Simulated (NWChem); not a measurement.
**PH (SMILES [PH]) at UB3LYP/6-31G(d) (spherical functions)**

Aim: the energy change on altering one bond length of PH at UB3LYP/6-31G* (spherical functions), from 2 runs. 

Program for the calculation: NWChem 7.3.0.

19 further runs of the same task are left out: 19 set aside as unsound or not needed. Runs told in other sessions of the task aren't counted.

**What is known from experiment.**

The values here are for the free PH radical in the gas phase and its deuterated form PD, all taken from reference works. For the X ³Σ⁻ ground state, an equilibrium P–H bond length of 1.422 Å is tabulated [2]. Rotational analysis of the emission bands of ³¹P²H gives r₀ = 1.429 Å in the same state and 1.461 Å in the excited A ³Π state [3], so the bond lengthens by 0.032 Å on excitation. The r₀ values are effective lengths for the lowest vibrational level and include zero-point motion, which makes them longer than the equilibrium length by roughly 0.01 Å.

The rotational constants B₀, from the electronic emission spectrum, are 8.412 cm⁻¹ (X ³Σ⁻) and 8.025 cm⁻¹ (A ³Π) for ³¹P¹H, and 4.363 and 4.175 cm⁻¹ for the same two states of ³¹P²H [3]. Deuteration nearly halves B₀ because it almost doubles the reduced mass, while the drop from X to A in both isotopologues reflects the longer bond of the excited state. These constants also refer to the lowest vibrational level, and so lie slightly below the equilibrium constants.

The harmonic frequency ωₑ of the ground state is tabulated as 2380 cm⁻¹ [2], but this is an old value, and later measurements give about 2365 cm⁻¹. The electron affinity of the neutral radical is 1.03 eV [1].

Sources

[1] a printed reference work, on molecular dipole moments, polarizabilities and electron affinities
[2] a printed reference work, on ab initio calculations of small molecule properties
[3] a printed reference work, on spectroscopic constants of diatomic molecules

The runs below aren't set against these values.

### Step 1. Starting point

PH: 2 atoms, total charge 0, spin state triplet. SMILES: `[PH]`. The coordinates come from a PBE0-D4/def2-TZVP relaxation.

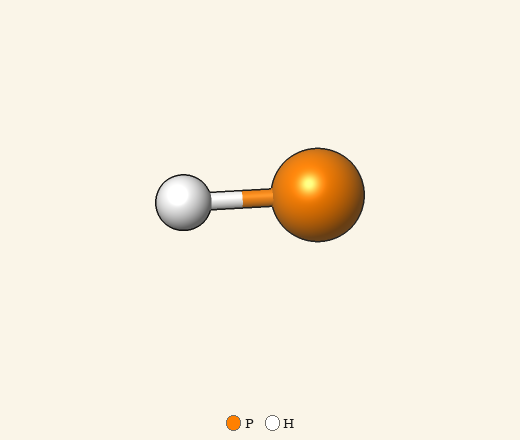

The structure, seen from a chosen angle (phosphorus orange, hydrogen white).

### Step 2. Energy and forces at UB3LYP/6-31G(d) (spherical functions)

Input file run.py:

```python
from ase import Atoms
from ase.calculators.nwchem import NWChem

molecule = Atoms(['P', 'H'], positions=[
    [-0.000000, -0.000000, -0.014610],
    [0.000000, 0.000000, 1.413680],
])

calc = NWChem(
    label='geom',
    theory='dft',
    memory='2200 mb',
    basis='6-31G*',
    basispar='spherical bse',
    dft={'xc': 'b3lyp', 'mult': '3', 'grid': 'xfine', 'convergence': 'energy 1e-08', 'iterations': '100', 'mulliken': None},
)
molecule.calc = calc

forces = molecule.get_forces()
e = molecule.get_potential_energy()
print(f"E = {e:.6f} eV")
print("forces (eV/A):")
for s, f in zip(molecule.symbols, forces):
    print(f"{s:2s} {f[0]:10.5f} {f[1]:10.5f} {f[2]:10.5f}")
```

Command:

```bash
$ export ASE_NWCHEM_COMMAND="nwchem PREFIX.nwi > PREFIX.nwo"
$ python run.py
```

Log:

```text
E = -9302.880046 eV
forces (eV/A):
P    -0.00000    0.00000   -0.16656
H     0.00000   -0.00000    0.16656
```

The calculator wrote geom.nwi:

```
title "geom"

permanent_dir geom

scratch_dir geom

start geom

geometry units angstrom nocenter noautosym noautoz
  P  -0.0000000000000000e+00 -0.0000000000000000e+00 -1.4610000000000000e-02
  H  0.0000000000000000e+00 0.0000000000000000e+00 1.4136800000000000e+00
end

memory 2200 mb

basis spherical bse noprint
   * library 6-31G*
end

dft
  xc b3lyp
  mult 3
  grid xfine
  convergence energy 1e-08
  iterations 100
  mulliken
end

task dft gradient
```

geom.nwo (excerpt; [...] marks lines left out):

```text
[...]
         Total DFT energy =     -341.874538758867
[...]
  wavefunction    = open shell
                         DFT ENERGY GRADIENTS
    atom               coordinates                        gradient
                 x          y          z           x          y          z
   1 P       0.000000   0.000000  -0.027609    0.000000  -0.000000   0.003239
   2 H       0.000000   0.000000   2.671468   -0.000000   0.000000  -0.003239
[...]
```

It took 7.5 s on 1 thread of Intel Xeon Platinum 8175M at 2.50GHz (Skylake/Cascade Lake), shared host; peak memory 0.11 GiB.

### Step 3. The distorted shape: the energy at UB3LYP/6-31G(d) (spherical functions)

Input file hp.xyz:

```xyz
2

P      0.000000     0.000000    -0.228820
H      0.000000     0.000000     1.413680
```

Input file hp.nw:

```
start hp
memory total 2200 mb
charge 0

geometry units angstrom noautosym nocenter noautoz
  load hp.xyz
end

basis spherical bse
  * library 6-31G*
end

dft
  xc b3lyp
  mult 3
  grid xfine
  convergence energy 1e-08
  iterations 100
  mulliken
  noprint "final vectors analysis"
end

task dft energy
```

Command:

```bash
$ nwchem hp.nw > hp.out
```

Log:

```text
[...]
          Wavefunction type:  spin polarized.
          No. of atoms     :     2
          No. of electrons :    16
[...]
          Charge           :     0
          Spin multiplicity:     3
[...]
          AO basis - number of functions:    20
[...]
              XC Information
              --------------
                         B3LYP Method XC Potential
                     Hartree-Fock (Exact) Exchange  0.200
                        Slater Exchange Functional  0.800 local
                    Becke 1988 Exchange Functional  0.720 non-local
              Lee-Yang-Parr Correlation Functional  0.810
                  VWN I RPA Correlation Functional  0.190 local
[...]
 d= 0,ls=0.0,diis     1   -341.8475583858 -3.47D+02  1.61D-02  2.50D-02     0.8
[...]
 d= 0,ls=0.0,diis    10   -341.8633982996 -2.86D-09  1.35D-06  9.78D-11     5.4
[...]
         Total DFT energy =     -341.863398299608
      One electron energy =     -481.767098549860
           Coulomb energy =      158.602249970870
    Exchange-Corr. energy =      -23.531218661254
 Nuclear repulsion energy =        4.832668940637
[...]
      Total Density - Mulliken Population Analysis
     ---------------------------------------------
    Atom       Charge   Shell Charges
 -----------   ------   -------------------------------------------------------
    1 P   15    14.97   2.00  2.00  5.97  1.35  2.01  0.60  1.02  0.02
    2 H    1     1.03   0.45  0.58
[...]
      <S2> =      2.0057 (Exact =     2.0000)
[...]
```

It took 6.3 s on 1 thread of Intel Xeon Platinum 8175M at 2.50GHz (Skylake/Cascade Lake), shared host; peak memory 0.11 GiB.

### Step 4. Results

Level: UB3LYP/6-31G* (spherical functions).

| quantity | value |
| --- | --- |
| first shape: total energy | -341.87454 Eh |
| first shape: dipole moment | 0.67 D |
| first shape: HOMO energy (highest over α and β) | -6.93 eV |
| first shape: LUMO energy (lowest over α and β) | -3.21 eV |
| first shape: ⟨S²⟩ | 2.005 |
| first shape: largest force on an atom | 0.167 eV/Å |
| distorted shape: total energy | -341.86340 Eh |
| distorted shape: dipole moment | 0.27 D |
| distorted shape: ⟨S²⟩ | 2.006 |
| energy change with the P1–H2 bond stretched from 1.428 to 1.643 Å | 0.303 eV |

What this shows: With the P1–H2 bond stretched from 1.428 to 1.643 Å the energy rises by 0.30 eV (29.2 kJ/mol). The first shape isn't relaxed at this level, so the change isn't measured from a minimum.
